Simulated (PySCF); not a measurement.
# HI: NMR shieldings

Aim: compute the NMR shieldings of HI (`I`).

Computed with PySCF 2.14.0 and routines of our own; the level stands in each step. Atoms count from 0.

**Experimental background.**

Hydrogen iodide is a heteronuclear diatomic molecule, described here as a gas by values taken from reference works.

The equilibrium H–I distance from microwave spectroscopy is $1.6090$ Å [9]. Other compilations give $1.608$ Å for the vapour [8] and $1.61$ Å, the latter resting mainly on molecular spectroscopy [7].

Infrared spectroscopy of the vapour places the H–I stretch at $2230\ \mathrm{cm^{-1}}$ [8]. The harmonic stretching constant, from a compilation of 1950, is $2309.53\ \mathrm{cm^{-1}}$ [15]. These are different quantities: anharmonicity puts the observed transition about $80\ \mathrm{cm^{-1}}$ below the harmonic constant, and it is the latter that corresponds to a frequency obtained from the curvature of the potential at its minimum.

For dissociation into gaseous hydrogen and iodine atoms at $298$ K, compiled thermochemical data give $71.3\ \mathrm{kcal\,mol^{-1}}$ [1]. A bond enthalpy at the same temperature, compiled from spectroscopic or mass-spectrometric work, is $71.4 \pm 0.2\ \mathrm{kcal\,mol^{-1}}$ [2], and a further tabulated bond energy is $70.5\ \mathrm{kcal\,mol^{-1}}$ [3]. Relative to a static well depth computed without spin–orbit coupling, the dissociation enthalpy at $298$ K is lowered by roughly $7\ \mathrm{kcal\,mol^{-1}}$ through the spin–orbit stabilisation of the free iodine atom and by roughly $3\ \mathrm{kcal\,mol^{-1}}$ through zero-point motion, while thermal terms raise it by roughly $1\ \mathrm{kcal\,mol^{-1}}$.

The enthalpy of formation of the gas from the elements, with solid iodine as the reference state, is positive. Values at $298$ K are $25.94\ \mathrm{kJ\,mol^{-1}}$ [4] and $25.9\ \mathrm{kJ\,mol^{-1}}$ [5]; another compilation gives a standard value of $26.50 \pm 0.1\ \mathrm{kJ\,mol^{-1}}$ [6]. The difference of about $0.6\ \mathrm{kJ\,mol^{-1}}$ exceeds the uncertainty quoted with the last figure, which is the one to prefer; the two lower values are outdated.

The electric dipole moment is small, with listed magnitudes of $0.45$ D [10] and $0.44$ D [12]. A value in SI units, $1.47 \times 10^{-30}\ \mathrm{C\,m}$ [11], also corresponds to $0.44$ D.

The mean polarisability, expressed as a volume, is $5.45$ Å$^3$ in one compilation [11] and $5.40$ Å$^3$ in an older one [13]. Molar refraction gives $5.12$ Å$^3$ [14], an older value that is somewhat low.

In the deuterated molecule DI, the nuclear quadrupole coupling of $^{127}\mathrm{I}$ has an absolute value of $1823$ MHz [16].

Sources

[1] a printed reference work, on bond dissociation energies of gaseous molecules
[2] a printed reference work, on ionic radii and diatomic bond strengths tables
[3] a printed reference work, on bond properties of heteronuclear diatomic molecules
[4] a printed reference work, on standard thermodynamic data of elements and compounds
[5] a printed reference work, on standard enthalpies of formation of common compounds
[6] a printed reference work, on standard thermodynamic data of inorganic substances
[7] a printed reference work, on bond energies and bond lengths of simple molecules
[8] a printed reference work, on XH stretching frequencies of simple hydrides
[9] a printed reference work, on bond lengths and angles of gas-phase inorganic molecules
[10] a printed reference work, on molecular shape, bond polarity and dipole moments
[11] a printed reference work, on molecular dipole moments, polarizabilities and electron affinities
[12] a printed reference work, on bond lengths and dipole moments of small molecules
[13] a printed reference work, on heats of formation and intermolecular forces of molecules
[14] a printed reference work, on dipole moments and polarizabilities of small molecules
[15] a printed reference work, on vibrational spectra and constants of diatomic molecules
[16] a printed reference work, on nuclear quadrupole coupling in diatomic halides

The runs below aren't set against these values.

## 1. The system as given

2 atoms, charge 0, multiplicity 1; geometry from: GFN2-xTB.

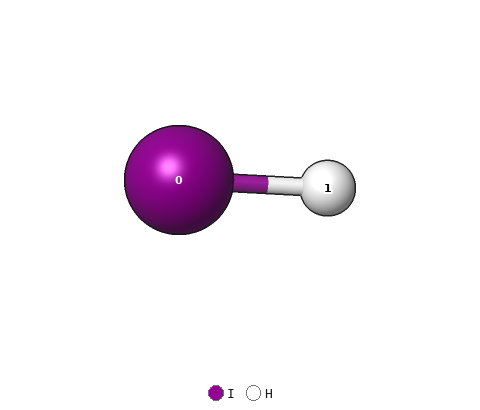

The starting geometry (iodine purple, hydrogen white).

## 2. Geometry optimisation at PBE0-D3(BJ)/def2-SVP

Job settings and geometry (Å):

```
{"job": {"xc": "PBE0", "basis": "def2-SVP", "d3": "d3bj", "grid": 1, "maxiter": 30, "shake": 0.01, "kind": "geom"}, "charge": 0, "multiplicity": 1}
I      0.807470    -0.028280     0.001140
H     -0.789980    -0.000540    -0.013260
```

The run is started by

```sh
> OMP_NUM_THREADS=1 python heavy_run.py task.json out
```

This one command runs all jobs of the session in turn.

What it wrote:

```text
step   0  E = -298.30698035  max force = 0.008041
step   1  E = -298.30712736  max force = 0.000265
step   2  E = -298.30712748  max force = 0.000150
optimisation converged
```

It took 1.6 s on 1 thread of Intel Xeon Platinum 8559C, shared host; peak memory 0.25 GiB.

Step by step:

| step | energy from step 0 (eV) | largest force component (eV/Å) |
| --- | --- | --- |
| 0 | 0.0000 | 0.4135 |
| 1 | -0.0040 | 0.0136 |
| 2 | -0.0040 | 0.0077 |

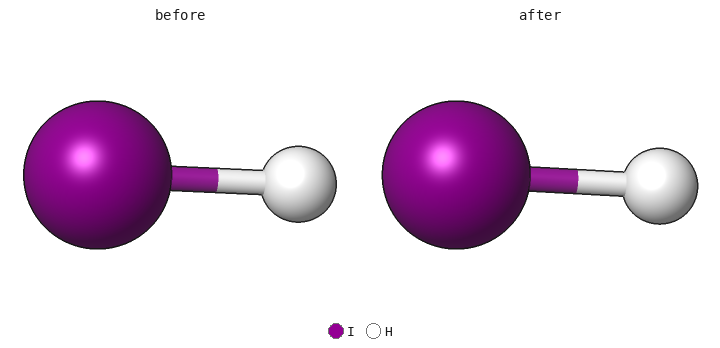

Before and after, at one scale.

The bond:

| bond | before (Å) | after (Å) | change (Å) |
| --- | --- | --- | --- |
| I0–H1 | 1.598 | 1.617 | +0.019 |

The next job starts from the end point, and lists it.

| at the end point | value |
| --- | --- |
| point group (found at 0.08 Å tolerance) | Cinfv |
| rotational constants (GHz, main isotopes) | 193.3, 193.3 |
| dipole moment (D) | 0.66 |

## 3. NMR shieldings: PBE0/pcJ-1 I:dyall-v2z (PBE0), spin–orbit

Job settings and geometry (Å):

```
{"job": {"kind": "hnmr", "xc": "PBE0", "basis": {"default": "pcJ-1", "I": "dyall-v2z"}, "rel": "so"}, "charge": 0, "multiplicity": 1}
I      0.825553    -0.039757     0.004647
H     -0.790549     0.009937    -0.016461
```

Level: PBE0/pcJ-1 I:dyall-v2z GIAO NMR shielding, X2C with spin-orbit coupling, screened-nuclear two-electron part, Gaussian nuclei, gas phase.

What it wrote:

```text
spin-free SCF
coarse grid: 10504 points
cycle   1  E = -7115.9254464029  dE = -3.233e-01  |g| = 2.486e-01  |ddm| = 1.111e+00
cycle   2  E = -7115.9271767574  dE = -1.730e-03  |g| = 1.745e-01  |ddm| = 4.382e-01
cycle   3  E = -7115.9338940670  dE = -6.717e-03  |g| = 5.842e-02  |ddm| = 2.578e-01
cycle   4  E = -7115.9342876369  dE = -3.936e-04  |g| = 8.089e-03  |ddm| = 3.666e-02
cycle   5  E = -7115.9343088373  dE = -2.120e-05  |g| = 6.729e-04  |ddm| = 1.225e-02
cycle   6  E = -7115.9343089469  dE = -1.096e-07  |g| = 2.311e-04  |ddm| = 9.108e-04
final grid: 19416 points
cycle   7  E = -7115.9350270817  dE = -3.802e-06  |g| = 3.401e-03  |ddm| = 4.820e-04
cycle   8  E = -7115.9350270834  dE = -1.773e-09  |g| = 2.771e-04  |ddm| = 3.611e-04
cycle   9  E = -7115.9350270848  dE = -1.403e-09  |g| = 2.465e-04  |ddm| = 2.947e-04
cycle  10  E = -7115.9350270880  dE = -3.160e-09  |g| = 4.309e-06  |ddm| = 1.281e-04
converged SCF energy = -7115.9350270880
two-component SCF
cycle   1  E = -7115.0021096260  dE = -7.115e+03  |FDS-SDF| = 1.219e+02
cycle   2  E = -7117.1691804458  dE = -2.167e+00  |FDS-SDF| = 3.991e-01
cycle   3  E = -7117.1699866911  dE = -8.062e-04  |FDS-SDF| = 1.469e-02
cycle   4  E = -7117.1700251034  dE = -3.841e-05  |FDS-SDF| = 7.693e-03
cycle   5  E = -7117.1700305247  dE = -5.421e-06  |FDS-SDF| = 1.752e-03
cycle   6  E = -7117.1700324212  dE = -1.897e-06  |FDS-SDF| = 5.546e-04
cycle   7  E = -7117.1700326138  dE = -1.926e-07  |FDS-SDF| = 1.074e-04
cycle   8  E = -7117.1700326186  dE = -4.779e-09  |FDS-SDF| = 2.397e-05
converged, E = -7117.1700326186

Field gradients (au) and densities at the nuclei (bohr^-3)
atom        Vxx        Vyy        Vzz        centre      nuclear mean
  0 I     -5.9229    -5.9229    11.8458     246057.193     238251.251
  1 H     -0.0882    -0.0882     0.1764          0.375          0.375
without picture change
  0 I                           12.8448                    537967.865

Core orbital energies (eV)
atom   shell        mean    spread
  0 I  1s       -33019.007   0.000
  0 I  2s        -5126.364   0.000
  0 I  3s        -1045.361   0.000
  0 I  4s         -187.814   0.000
  0 I  5s          -19.828   0.000
  0 I  2p1/2     -4806.187   0.000
  0 I  2p3/2     -4507.999   0.035
  0 I  3p1/2      -912.849   0.000
  0 I  3p3/2      -856.151   0.099
  0 I  4p1/2      -141.001   0.000
  0 I  4p3/2      -129.911   0.260
  0 I  3d3/2      -623.423   0.099
  0 I  3d5/2      -611.660   0.129
  0 I  4d3/2       -54.218   0.325
  0 I  4d5/2       -52.455   0.436

Shielding tensors (ppm)
atom      isotropic    diamagn.    paramagn.     s11        s22        s33       span
  0 I      5716.46     5086.36      630.10    5300.76    5300.76    6547.87    1247.10
  1 H        45.42       28.33       17.08      44.14      44.14      47.96       3.82
```

It took 14 s on 1 thread of Intel Xeon Platinum 8559C, shared host; peak memory 0.69 GiB.

From this job:

| quantity | value |
| --- | --- |
| energy from spin-orbit coupling | -1.2350 Eh |

## 4. NMR shieldings: KT2/pcJ-1 I:dyall-v2z (KT2), spin–orbit

Job settings and geometry (Å):

```
{"job": {"kind": "hnmr", "xc": "KT2", "basis": {"default": "pcJ-1", "I": "dyall-v2z"}, "rel": "so"}, "charge": 0, "multiplicity": 1}
I      0.825553    -0.039757     0.004647
H     -0.790549     0.009937    -0.016461
```

Method: KT2/pcJ-1 I:dyall-v2z GIAO NMR shielding, X2C with spin-orbit coupling, screened-nuclear two-electron part, Gaussian nuclei, gas phase.

What it wrote:

```text
spin-free SCF
coarse grid: 10504 points
cycle   1  E = -7135.5636219198  dE = -2.550e-01  |g| = 2.382e+00  |ddm| = 1.257e+00
cycle   2  E = -7135.5543384640  dE =  9.283e-03  |g| = 6.812e-01  |ddm| = 8.114e-01
cycle   3  E = -7135.5474081465  dE =  6.930e-03  |g| = 6.238e-01  |ddm| = 9.516e-01
cycle   4  E = -7135.5827261988  dE = -3.532e-02  |g| = 5.629e-02  |ddm| = 5.622e-01
cycle   5  E = -7135.5837742425  dE = -1.048e-03  |g| = 1.200e-02  |ddm| = 9.007e-02
cycle   6  E = -7135.5838236329  dE = -4.939e-05  |g| = 1.666e-03  |ddm| = 1.653e-02
cycle   7  E = -7135.5838240519  dE = -4.189e-07  |g| = 5.679e-05  |ddm| = 1.926e-03
final grid: 19416 points
cycle   8  E = -7135.5781226215  dE = -5.392e-04  |g| = 5.266e-01  |ddm| = 1.837e-04
cycle   9  E = -7135.5781227250  dE = -1.035e-07  |g| = 8.122e-03  |ddm| = 1.560e-04
cycle  10  E = -7135.5781227245  dE =  5.275e-10  |g| = 9.651e-05  |ddm| = 1.647e-04
converged SCF energy = -7135.5781227245
two-component SCF
cycle   1  E = -7134.6417180024  dE = -7.135e+03  |FDS-SDF| = 1.222e+02
cycle   2  E = -7136.8162264308  dE = -2.175e+00  |FDS-SDF| = 8.351e-02
cycle   3  E = -7136.8162334560  dE = -7.025e-06  |FDS-SDF| = 1.690e-02
cycle   4  E = -7136.8162363032  dE = -2.847e-06  |FDS-SDF| = 8.351e-03
cycle   5  E = -7136.8162396574  dE = -3.354e-06  |FDS-SDF| = 9.683e-04
cycle   6  E = -7136.8162397888  dE = -1.314e-07  |FDS-SDF| = 1.862e-04
cycle   7  E = -7136.8162398000  dE = -1.122e-08  |FDS-SDF| = 5.283e-05
converged, E = -7136.8162398000

Field gradients (au) and densities at the nuclei (bohr^-3)
atom        Vxx        Vyy        Vzz        centre      nuclear mean
  0 I     -5.7696    -5.7696    11.5392     252436.549     243795.750
  1 H     -0.0877    -0.0877     0.1754          0.397          0.397
without picture change
  0 I                           12.5103                    549697.794

Core orbital energies (eV)
atom   shell        mean    spread
  0 I  1s       -32993.277   0.000
  0 I  2s        -5103.190   0.000
  0 I  3s        -1032.429   0.000
  0 I  4s         -181.855   0.000
  0 I  5s          -17.798   0.000
  0 I  2p1/2     -4783.994   0.000
  0 I  2p3/2     -4486.351   0.038
  0 I  3p1/2      -901.226   0.000
  0 I  3p3/2      -844.880   0.105
  0 I  4p1/2      -136.083   0.000
  0 I  4p3/2      -125.202   0.273
  0 I  3d3/2      -615.786   0.096
  0 I  3d5/2      -604.083   0.125
  0 I  4d3/2       -51.846   0.317
  0 I  4d5/2       -50.119   0.426

Shielding tensors (ppm)
atom      isotropic    diamagn.    paramagn.     s11        s22        s33       span
  0 I      5698.17     5093.81      604.36    5264.59    5264.59    6565.35    1300.76
  1 H        47.31       28.52       18.78      47.02      47.02      47.87       0.85
```

It took 4.7 s on 1 thread of Intel Xeon Platinum 8559C, shared host; peak memory 0.48 GiB.

From this job:

| quantity | value |
| --- | --- |
| energy from spin-orbit coupling | -1.2381 Eh |

## 5. NMR shieldings: B3LYP/pcJ-1 I:dyall-v2z (B3LYP), spin–orbit

Job settings and geometry (Å):

```
{"job": {"kind": "hnmr", "xc": "B3LYP", "basis": {"default": "pcJ-1", "I": "dyall-v2z"}, "rel": "so"}, "charge": 0, "multiplicity": 1}
I      0.825553    -0.039757     0.004647
H     -0.790549     0.009937    -0.016461
```

With the program's defaults for keys left out, this is: B3LYP/pcJ-1 I:dyall-v2z GIAO NMR shielding, X2C with spin-orbit coupling, screened-nuclear two-electron part, Gaussian nuclei, gas phase.

What it wrote:

```text
spin-free SCF
coarse grid: 10504 points
cycle   1  E = -7116.3624629059  dE = -3.237e-01  |g| = 2.186e-01  |ddm| = 1.148e+00
cycle   2  E = -7116.3627709792  dE = -3.081e-04  |g| = 1.838e-01  |ddm| = 4.525e-01
cycle   3  E = -7116.3702502895  dE = -7.479e-03  |g| = 4.640e-02  |ddm| = 2.597e-01
cycle   4  E = -7116.3704592039  dE = -2.089e-04  |g| = 7.998e-03  |ddm| = 2.457e-02
cycle   5  E = -7116.3704807938  dE = -2.159e-05  |g| = 4.774e-04  |ddm| = 1.320e-02
cycle   6  E = -7116.3704808464  dE = -5.256e-08  |g| = 1.261e-04  |ddm| = 6.281e-04
final grid: 19416 points
cycle   7  E = -7116.3709525988  dE = -2.378e-06  |g| = 4.755e-04  |ddm| = 2.737e-04
cycle   8  E = -7116.3709525993  dE = -4.329e-10  |g| = 1.313e-04  |ddm| = 2.151e-04
cycle   9  E = -7116.3709526001  dE = -8.640e-10  |g| = 9.638e-05  |ddm| = 1.594e-04
converged SCF energy = -7116.3709526001
two-component SCF
cycle   1  E = -7115.4375511319  dE = -7.115e+03  |FDS-SDF| = 1.219e+02
cycle   2  E = -7117.6069765826  dE = -2.169e+00  |FDS-SDF| = 3.234e-01
cycle   3  E = -7117.6075587074  dE = -5.821e-04  |FDS-SDF| = 1.444e-02
cycle   4  E = -7117.6075837207  dE = -2.501e-05  |FDS-SDF| = 8.639e-03
cycle   5  E = -7117.6075878961  dE = -4.175e-06  |FDS-SDF| = 1.561e-03
cycle   6  E = -7117.6075888651  dE = -9.690e-07  |FDS-SDF| = 4.684e-04
cycle   7  E = -7117.6075889819  dE = -1.168e-07  |FDS-SDF| = 1.012e-04
cycle   8  E = -7117.6075889859  dE = -4.003e-09  |FDS-SDF| = 2.598e-05
converged, E = -7117.6075889859

Field gradients (au) and densities at the nuclei (bohr^-3)
atom        Vxx        Vyy        Vzz        centre      nuclear mean
  0 I     -6.0683    -6.0683    12.1366     246244.601     238401.949
  1 H     -0.0885    -0.0885     0.1771          0.392          0.392
without picture change
  0 I                           13.1585                    538254.013

Core orbital energies (eV)
atom   shell        mean    spread
  0 I  1s       -32999.202   0.000
  0 I  2s        -5118.453   0.000
  0 I  3s        -1041.317   0.000
  0 I  4s         -186.048   0.000
  0 I  5s          -19.408   0.000
  0 I  2p1/2     -4799.923   0.000
  0 I  2p3/2     -4501.907   0.036
  0 I  3p1/2      -909.522   0.000
  0 I  3p3/2      -852.949   0.102
  0 I  4p1/2      -139.593   0.000
  0 I  4p3/2      -128.497   0.265
  0 I  3d3/2      -621.142   0.101
  0 I  3d5/2      -609.401   0.131
  0 I  4d3/2       -53.481   0.326
  0 I  4d5/2       -51.723   0.436

Shielding tensors (ppm)
atom      isotropic    diamagn.    paramagn.     s11        s22        s33       span
  0 I      5632.66     5086.33      546.33    5183.42    5183.42    6531.15    1347.73
  1 H        47.39       28.79       18.61      47.16      47.16      47.86       0.70
```

It took 13 s on 1 thread of Intel Xeon Platinum 8559C, shared host; peak memory 0.69 GiB.

Key values:

| quantity | value |
| --- | --- |
| energy from spin-orbit coupling | -1.2366 Eh |

## 6. NMR shieldings: BHandHLYP/pcJ-1 I:dyall-v2z (BHandHLYP), spin–orbit

Job settings and geometry (Å):

```
{"job": {"kind": "hnmr", "xc": "BHandHLYP", "basis": {"default": "pcJ-1", "I": "dyall-v2z"}, "rel": "so"}, "charge": 0, "multiplicity": 1}
I      0.825553    -0.039757     0.004647
H     -0.790549     0.009937    -0.016461
```

With the program's defaults for keys left out, this is: BHandHLYP/pcJ-1 I:dyall-v2z GIAO NMR shielding, X2C with spin-orbit coupling, screened-nuclear two-electron part, Gaussian nuclei, gas phase.

What it wrote:

```text
spin-free SCF
coarse grid: 10504 points
cycle   1  E = -7116.2648209722  dE = -3.435e-01  |g| = 2.305e-01  |ddm| = 1.079e+00
cycle   2  E = -7116.2718530222  dE = -7.032e-03  |g| = 1.333e-01  |ddm| = 3.767e-01
cycle   3  E = -7116.2757548188  dE = -3.902e-03  |g| = 3.865e-02  |ddm| = 1.766e-01
cycle   4  E = -7116.2758709242  dE = -1.161e-04  |g| = 6.872e-03  |ddm| = 1.971e-02
cycle   5  E = -7116.2758819078  dE = -1.098e-05  |g| = 7.546e-04  |ddm| = 7.814e-03
cycle   6  E = -7116.2758821102  dE = -2.024e-07  |g| = 2.173e-04  |ddm| = 1.142e-03
final grid: 19416 points
cycle   7  E = -7116.2761830311  dE = -1.119e-06  |g| = 2.998e-04  |ddm| = 4.735e-04
cycle   8  E = -7116.2761830324  dE = -1.352e-09  |g| = 1.880e-04  |ddm| = 2.731e-04
cycle   9  E = -7116.2761830343  dE = -1.841e-09  |g| = 3.529e-05  |ddm| = 1.262e-04
converged SCF energy = -7116.2761830343
two-component SCF
cycle   1  E = -7115.3437351520  dE = -7.115e+03  |FDS-SDF| = 1.218e+02
cycle   2  E = -7117.5072917129  dE = -2.164e+00  |FDS-SDF| = 7.780e-01
cycle   3  E = -7117.5097165429  dE = -2.425e-03  |FDS-SDF| = 2.827e-02
cycle   4  E = -7117.5098714599  dE = -1.549e-04  |FDS-SDF| = 7.331e-03
cycle   5  E = -7117.5099084618  dE = -3.700e-05  |FDS-SDF| = 3.945e-03
cycle   6  E = -7117.5099217557  dE = -1.329e-05  |FDS-SDF| = 1.500e-03
cycle   7  E = -7117.5099250975  dE = -3.342e-06  |FDS-SDF| = 2.642e-04
cycle   8  E = -7117.5099251313  dE = -3.384e-08  |FDS-SDF| = 4.303e-05
cycle   9  E = -7117.5099251319  dE = -6.430e-10  |FDS-SDF| = 4.093e-06
converged, E = -7117.5099251319

Field gradients (au) and densities at the nuclei (bohr^-3)
atom        Vxx        Vyy        Vzz        centre      nuclear mean
  0 I     -6.1074    -6.1074    12.2149     245978.867     238159.744
  1 H     -0.0885    -0.0885     0.1769          0.380          0.380
without picture change
  0 I                           13.2555                    537698.138

Core orbital energies (eV)
atom   shell        mean    spread
  0 I  1s       -33125.856   0.000
  0 I  2s        -5167.790   0.000
  0 I  3s        -1064.267   0.000
  0 I  4s         -195.552   0.000
  0 I  5s          -21.290   0.000
  0 I  2p1/2     -4842.702   0.000
  0 I  2p3/2     -4543.210   0.027
  0 I  3p1/2      -929.262   0.000
  0 I  3p3/2      -871.938   0.091
  0 I  4p1/2      -147.277   0.000
  0 I  4p3/2      -136.012   0.238
  0 I  3d3/2      -635.184   0.100
  0 I  3d5/2      -623.290   0.130
  0 I  4d3/2       -57.450   0.325
  0 I  4d5/2       -55.642   0.434

Shielding tensors (ppm)
atom      isotropic    diamagn.    paramagn.     s11        s22        s33       span
  0 I      5720.82     5086.39      634.43    5310.03    5310.03    6542.39    1232.36
  1 H        47.52       28.65       18.87      47.46      47.46      47.65       0.19
```

It took 14 s on 1 thread of Intel Xeon Platinum 8559C, shared host; peak memory 0.65 GiB.

In short:

| quantity | value |
| --- | --- |
| energy from spin-orbit coupling | -1.2337 Eh |

## 7. Shieldings side by side

| run | I0 | H1 | time |
| --- | --- | --- | --- |
| step 3, PBE0/pcJ-1 I:dyall-v2z (PBE0), spin–orbit | 5716.5 | 45.4 | 14 s |
| step 4, KT2/pcJ-1 I:dyall-v2z (KT2), spin–orbit | 5698.2 | 47.3 | 4.7 s |
| step 5, B3LYP/pcJ-1 I:dyall-v2z (B3LYP), spin–orbit | 5632.7 | 47.4 | 13 s |
| step 6, BHandHLYP/pcJ-1 I:dyall-v2z (BHandHLYP), spin–orbit | 5720.8 | 47.5 | 14 s |

## 8. Summary of results

```
                                                                                     quantity                   value
                                                                                  point group                   Cinfv
                                                         rotational constants (main isotopes)      193.31, 193.31 GHz
          energy from spin-orbit coupling (step 3, PBE0/pcJ-1 I:dyall-v2z (PBE0), spin–orbit)              -1.2350 Eh
                               shieldings (step 3, PBE0/pcJ-1 I:dyall-v2z (PBE0), spin–orbit)  I0 5716.5, H1 45.4 ppm
            energy from spin-orbit coupling (step 4, KT2/pcJ-1 I:dyall-v2z (KT2), spin–orbit)              -1.2381 Eh
                                 shieldings (step 4, KT2/pcJ-1 I:dyall-v2z (KT2), spin–orbit)  I0 5698.2, H1 47.3 ppm
        energy from spin-orbit coupling (step 5, B3LYP/pcJ-1 I:dyall-v2z (B3LYP), spin–orbit)              -1.2366 Eh
                             shieldings (step 5, B3LYP/pcJ-1 I:dyall-v2z (B3LYP), spin–orbit)  I0 5632.7, H1 47.4 ppm
energy from spin-orbit coupling (step 6, BHandHLYP/pcJ-1 I:dyall-v2z (BHandHLYP), spin–orbit)              -1.2337 Eh
                     shieldings (step 6, BHandHLYP/pcJ-1 I:dyall-v2z (BHandHLYP), spin–orbit)  I0 5720.8, H1 47.5 ppm
```

Relaxing lowered the energy by 0.004 eV in 2 steps; the close pair that moved most is I0–H1, from 1.598 to 1.617 Å. In step 3, I0 has the widest tensor, 1247 ppm. I0 moves most between the runs, by 88 ppm; the labels say what changes from run to run.
